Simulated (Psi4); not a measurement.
**revPBE/def2-TZVPP run of GeF2 (SMILES [F][Ge][F])**

What is the vertical singlet–triplet gap of GeF2 at revPBE/def2-TZVPP? 

The calculation is run with Psi4 1.11.

2 further runs of the same task are left out: 2 set aside as unsound or not needed.

**Experimental background.**

Gas-phase and matrix data for the germanium difluoride molecule, GeF₂

All values here are compiled in reference works and describe the single GeF₂ molecule, not the solid difluoride. The structure is the best established part. Microwave spectroscopy of the gas gives an equilibrium Ge–F bond length of 1.7321 Å [3] and an equilibrium F–Ge–F angle of 97.17° [3] or 97.15° [4]. Being equilibrium parameters, they can be set directly beside a computed energy minimum. The electric dipole moment of the gas-phase molecule is 2.61 D [2].

The electronic origin T₀₀ of the lowest-lying ³B₁ state, measured from the ¹A₁ ground state by electronic spectroscopy of the gas, is 30582.7 cm⁻¹ [5]. It connects the vibrational ground levels of the two states and is neither a vertical excitation energy nor a difference between potential minima.

For the molecule held in a matrix, two sets of stretching wavenumbers are compiled. One places the symmetric stretch ν₁ at 692 cm⁻¹ and the antisymmetric stretch ν₃ at 663 cm⁻¹ [6]; the other has 685 and 655 cm⁻¹ [7]. The sets differ by 7 to 8 cm⁻¹, but in both the symmetric stretch is the higher of the two. The bend ν₂ is given as 263 cm⁻¹ [7], a value that may come from gas-phase work rather than from a matrix. Anharmonicity lowers the observed stretching fundamentals by roughly 1% relative to computed harmonic wavenumbers.

The enthalpy of formation of the gas from the elements at 298 K is −574 ± 20 kJ/mol [1]. An uncertainty of that size, about 0.2 eV per molecule, allows only a coarse check on computed energies.

Sources

[1] a printed reference work, on enthalpies of formation of free radicals
[2] a printed reference work, on electric dipole moments of small molecules
[3] a printed reference work, on gas-phase molecular structures, bond lengths and angles
[4] a printed reference work, on gas-phase structures of small inorganic molecules
[5] a printed reference work, on spectroscopy of triatomic heavy carbene analogs
[6] a printed reference work, on vibrational frequencies of triatomic metal halide molecules
[7] a printed reference work, on vibrational frequencies of triatomic metal halides

The runs below aren't set against these values.

## Step 1: Starting point

GeF2: 3 atoms, total charge 0, spin state singlet. SMILES: `[F][Ge][F]`. Geometry: relaxed at PBE0-D4/def2-TZVP.

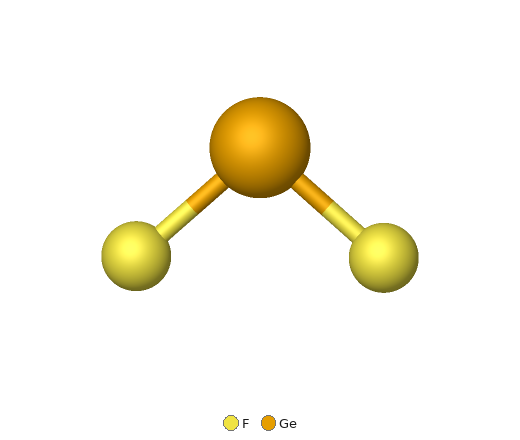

Viewed from a chosen angle; fluorine yellow, germanium amber.

## Step 2: Energy and forces at revPBE/def2-TZVPP

The input, input.dat:

```
memory 1600 mb

molecule m {
  0 1
  F
  Ge 1 r2
  F 2 r3 1 a3

  r2 = 1.74478
  r3 = 1.744835
  a3 = 97.24431
  symmetry c1
}

set {
  basis def2-TZVPP
  puream true
  e_convergence 1e-09
  d_convergence 1e-08
  scf_type pk
  dft_radial_points 99
  dft_spherical_points 590
}

E, wfn = gradient("revpbe", return_wfn=True)
oeprop(wfn, "WIBERG_LOWDIN_INDICES", "MULLIKEN_CHARGES", "DIPOLE")
print_variables()
```

Run with:

```console
$ psi4 -n 1 input.dat output.dat
```

output.dat:

```text
[...]
  Running in c1 symmetry.
[...]
  Nuclear repulsion =  191.062725833726915
[...]
  Multiplicity = 1
[...]
  Nalpha       = 25
  Nbeta        = 25
[...]
    Number of basis functions: 110
[...]
   @RKS iter   1: -2275.23556179886691   -2.00284e+00   2.77090e-02 ADIIS/DIIS
[...]
   @RKS iter  12: -2276.63585459775459   -5.91172e-12   2.10151e-09 DIIS
[...]
    Orbital Energies [Eh]
    ---------------------
    Doubly Occupied:
       1A   -397.134750     2A    -49.214162     3A    -43.821493
       4A    -43.818992     5A    -43.818138     6A    -24.247937
       7A    -24.247923     8A     -6.020884     9A     -4.239090
      10A     -4.232859    11A     -4.229431    12A     -1.153768
      13A     -1.149517    14A     -1.139704    15A     -1.136995
      16A     -1.132274    17A     -1.059002    18A     -1.029983
      19A     -0.493277    20A     -0.398456    21A     -0.371173
      22A     -0.368723    23A     -0.346955    24A     -0.332319
      25A     -0.277399
[...]
  @RKS Final Energy: -2276.63585459775459
   => Energetics <=
    Nuclear Repulsion Energy =            191.0627258337269154
    One-Electron Energy =               -3554.2409939810877404
    Two-Electron Energy =                1186.3080311678099861
    DFT Exchange-Correlation Energy =     -99.7656176182033647
    Empirical Dispersion Energy =           0.0000000000000000
    VV10 Nonlocal Energy =                  0.0000000000000000
    Total Energy =                      -2276.6358545977545873
[...]
  -Total Gradient:
     Atom            X                  Y                   Z
    ------   -----------------  -----------------  -----------------
       1        0.001068975906    -0.017896459512     0.000000000000
       2        0.016613776416     0.014662571424    -0.000000000000
       3       -0.017591777176     0.003313836084    -0.000000000000
[...]
 Multipole Moments:
 ------------------------------------------------------------------------------------
     Multipole            Electronic (a.u.)      Nuclear  (a.u.)        Total (a.u.)
 ------------------------------------------------------------------------------------
 L = 1.  Multiply by 2.5417464519 to convert [e a0] to [Debye]
 Dipole X            :         -2.3404719            1.6758812           -0.6645907
 Dipole Y            :         -2.0616124            1.4762835           -0.5853289
 Dipole Z            :         -0.0000000            0.0000000           -0.0000000
 Magnitude           :                                                    0.8856019
[...]
  Mulliken Charges: (a.u.)
   Center  Symbol    Alpha    Beta     Spin     Total
       1     F     4.66176  4.66176  0.00000 -0.32352
       2    GE    15.67646 15.67646  0.00000  0.64709
       3     F     4.66178  4.66178  0.00000 -0.32356
   Total alpha = 25.00000, Total beta = 25.00000, Total charge = -0.00000
  Wiberg Bond Indices using Orthogonal Lowdin Orbitals:
[...]
```

Run time: 23 s. Hardware: 1 thread of Intel Xeon Platinum 8488C (Sapphire Rapids), shared host; peak memory 0.55 GiB.

## Step 3: The triplet, same level

The input, calc.py:

```python
import psi4

psi4.set_memory('1600 MB')
psi4.set_num_threads(1)
psi4.core.set_output_file('run.log', False)

m = psi4.geometry("""
0 3
F     -0.675900    -1.101800    -0.497500
Ge     0.637500    -0.295200     0.320200
F      0.027600     1.332100     0.164100
symmetry c1
""")

options = {'basis': 'def2-TZVPP', 'reference': 'uks', 'puream': True, 'e_convergence': 1e-09, 'd_convergence': 1e-08, 'scf_type': 'pk', 'dft_radial_points': 99, 'dft_spherical_points': 590, 'maxiter': 200}
psi4.set_options(options)

result, w = psi4.gradient("revpbe", return_wfn=True)
psi4.oeprop(w, "DIPOLE", "MAYER_INDICES", "LOWDIN_CHARGES", title="REVPBE")
print('gradient / Eh bohr^-1')
print(result.np.round(6))
print(f'energy = {w.energy():.10f} Eh')
```

Run with:

```console
$ python calc.py
```

run.log:

```text
[...]
  Running in c1 symmetry.
[...]
  Nuclear repulsion =  191.062717603408373
[...]
  Multiplicity = 3
[...]
  Nalpha       = 26
  Nbeta        = 24
[...]
    Number of basis functions: 110
[...]
   @UKS iter   1: -2274.93456551099871   -1.70184e+00   2.84445e-02 ADIIS/DIIS
[...]
   @UKS iter  14: -2276.50393393087870    9.09495e-13   1.16689e-09 DIIS
[...]
   @S^2 Observed:                2.002022726E+00
[...]
    Orbital Energies [Eh]
    ---------------------
    Alpha Occupied:
       1A   -397.154097     2A    -49.232591     3A    -43.838605
       4A    -43.838192     5A    -43.838012     6A    -24.277643
       7A    -24.277633     8A     -6.041649     9A     -4.256515
      10A     -4.255680    11A     -4.252355    12A     -1.181281
      13A     -1.166825    14A     -1.160202    15A     -1.157785
      16A     -1.157023    17A     -1.084106    18A     -1.057607
      19A     -0.523505    20A     -0.432096    21A     -0.393541
      22A     -0.389516    23A     -0.365673    24A     -0.354470
      25A     -0.328131    26A     -0.154910
    Alpha Virtual:
[...]
  @UKS Final Energy: -2276.50393393087870
   => Energetics <=
    Nuclear Repulsion Energy =            191.0627176034083732
    One-Electron Energy =               -3553.1486936920473454
    Two-Electron Energy =                1185.3306337583248933
    DFT Exchange-Correlation Energy =     -99.7485916005647653
    Empirical Dispersion Energy =           0.0000000000000000
    VV10 Nonlocal Energy =                  0.0000000000000000
    Total Energy =                      -2276.5039339308787021
[...]
  -Total Gradient:
     Atom            X                  Y                   Z
    ------   -----------------  -----------------  -----------------
       1        0.009652023106     0.018873570463    -0.000000000000
       2       -0.004340731002     0.001639602008     0.000000000002
       3       -0.005425631336    -0.020469250945     0.000000000000
[...]
 Multipole Moments:
 ------------------------------------------------------------------------------------
     Multipole            Electronic (a.u.)      Nuclear  (a.u.)        Total (a.u.)
 ------------------------------------------------------------------------------------
 L = 1.  Multiply by 2.5417464519 to convert [e a0] to [Debye]
 Dipole X            :          2.9070438           -2.0857990            0.8212448
 Dipole Y            :         -1.1128053            0.7983941           -0.3144112
 Dipole Z            :          0.0000000            0.0000000            0.0000000
 Magnitude           :                                                    0.8793733
[...]
```

On the terminal:

```text
gradient / Eh bohr^-1
[[ 0.009652  0.018874 -0.      ]
 [-0.004341  0.00164   0.      ]
 [-0.005426 -0.020469  0.      ]]
energy = -2276.5039339309 Eh
```

Run time: 28 s. Hardware: 1 thread of Intel Xeon Platinum 8488C (Sapphire Rapids), shared host; peak memory 0.55 GiB.

## Step 4: Results

At revPBE/def2-TZVPP:

| quantity | value |
| --- | --- |
| singlet: total energy | -2276.63585 Eh |
| singlet: dipole moment | 2.25 D |
| singlet: HOMO energy | -7.55 eV |
| singlet: LUMO energy | -3.24 eV |
| singlet: HOMO–LUMO gap | 4.30 eV |
| singlet: largest force on an atom | 1.139 eV/Å |
| triplet: total energy | -2276.50393 Eh |
| triplet: dipole moment | 2.24 D |
| triplet: HOMO energy (highest over α and β) | -4.22 eV |
| triplet: ⟨S²⟩ | 2.002 |
| triplet: largest force on an atom | 1.090 eV/Å |
| vertical energy of the triplet above the singlet | 3.590 eV |

What this shows: At this shape the triplet lies 3.59 eV (346 kJ/mol) above the singlet. The largest force (singlet) is 1.14 eV/Å: the shape isn't a stationary point for this species at this level.
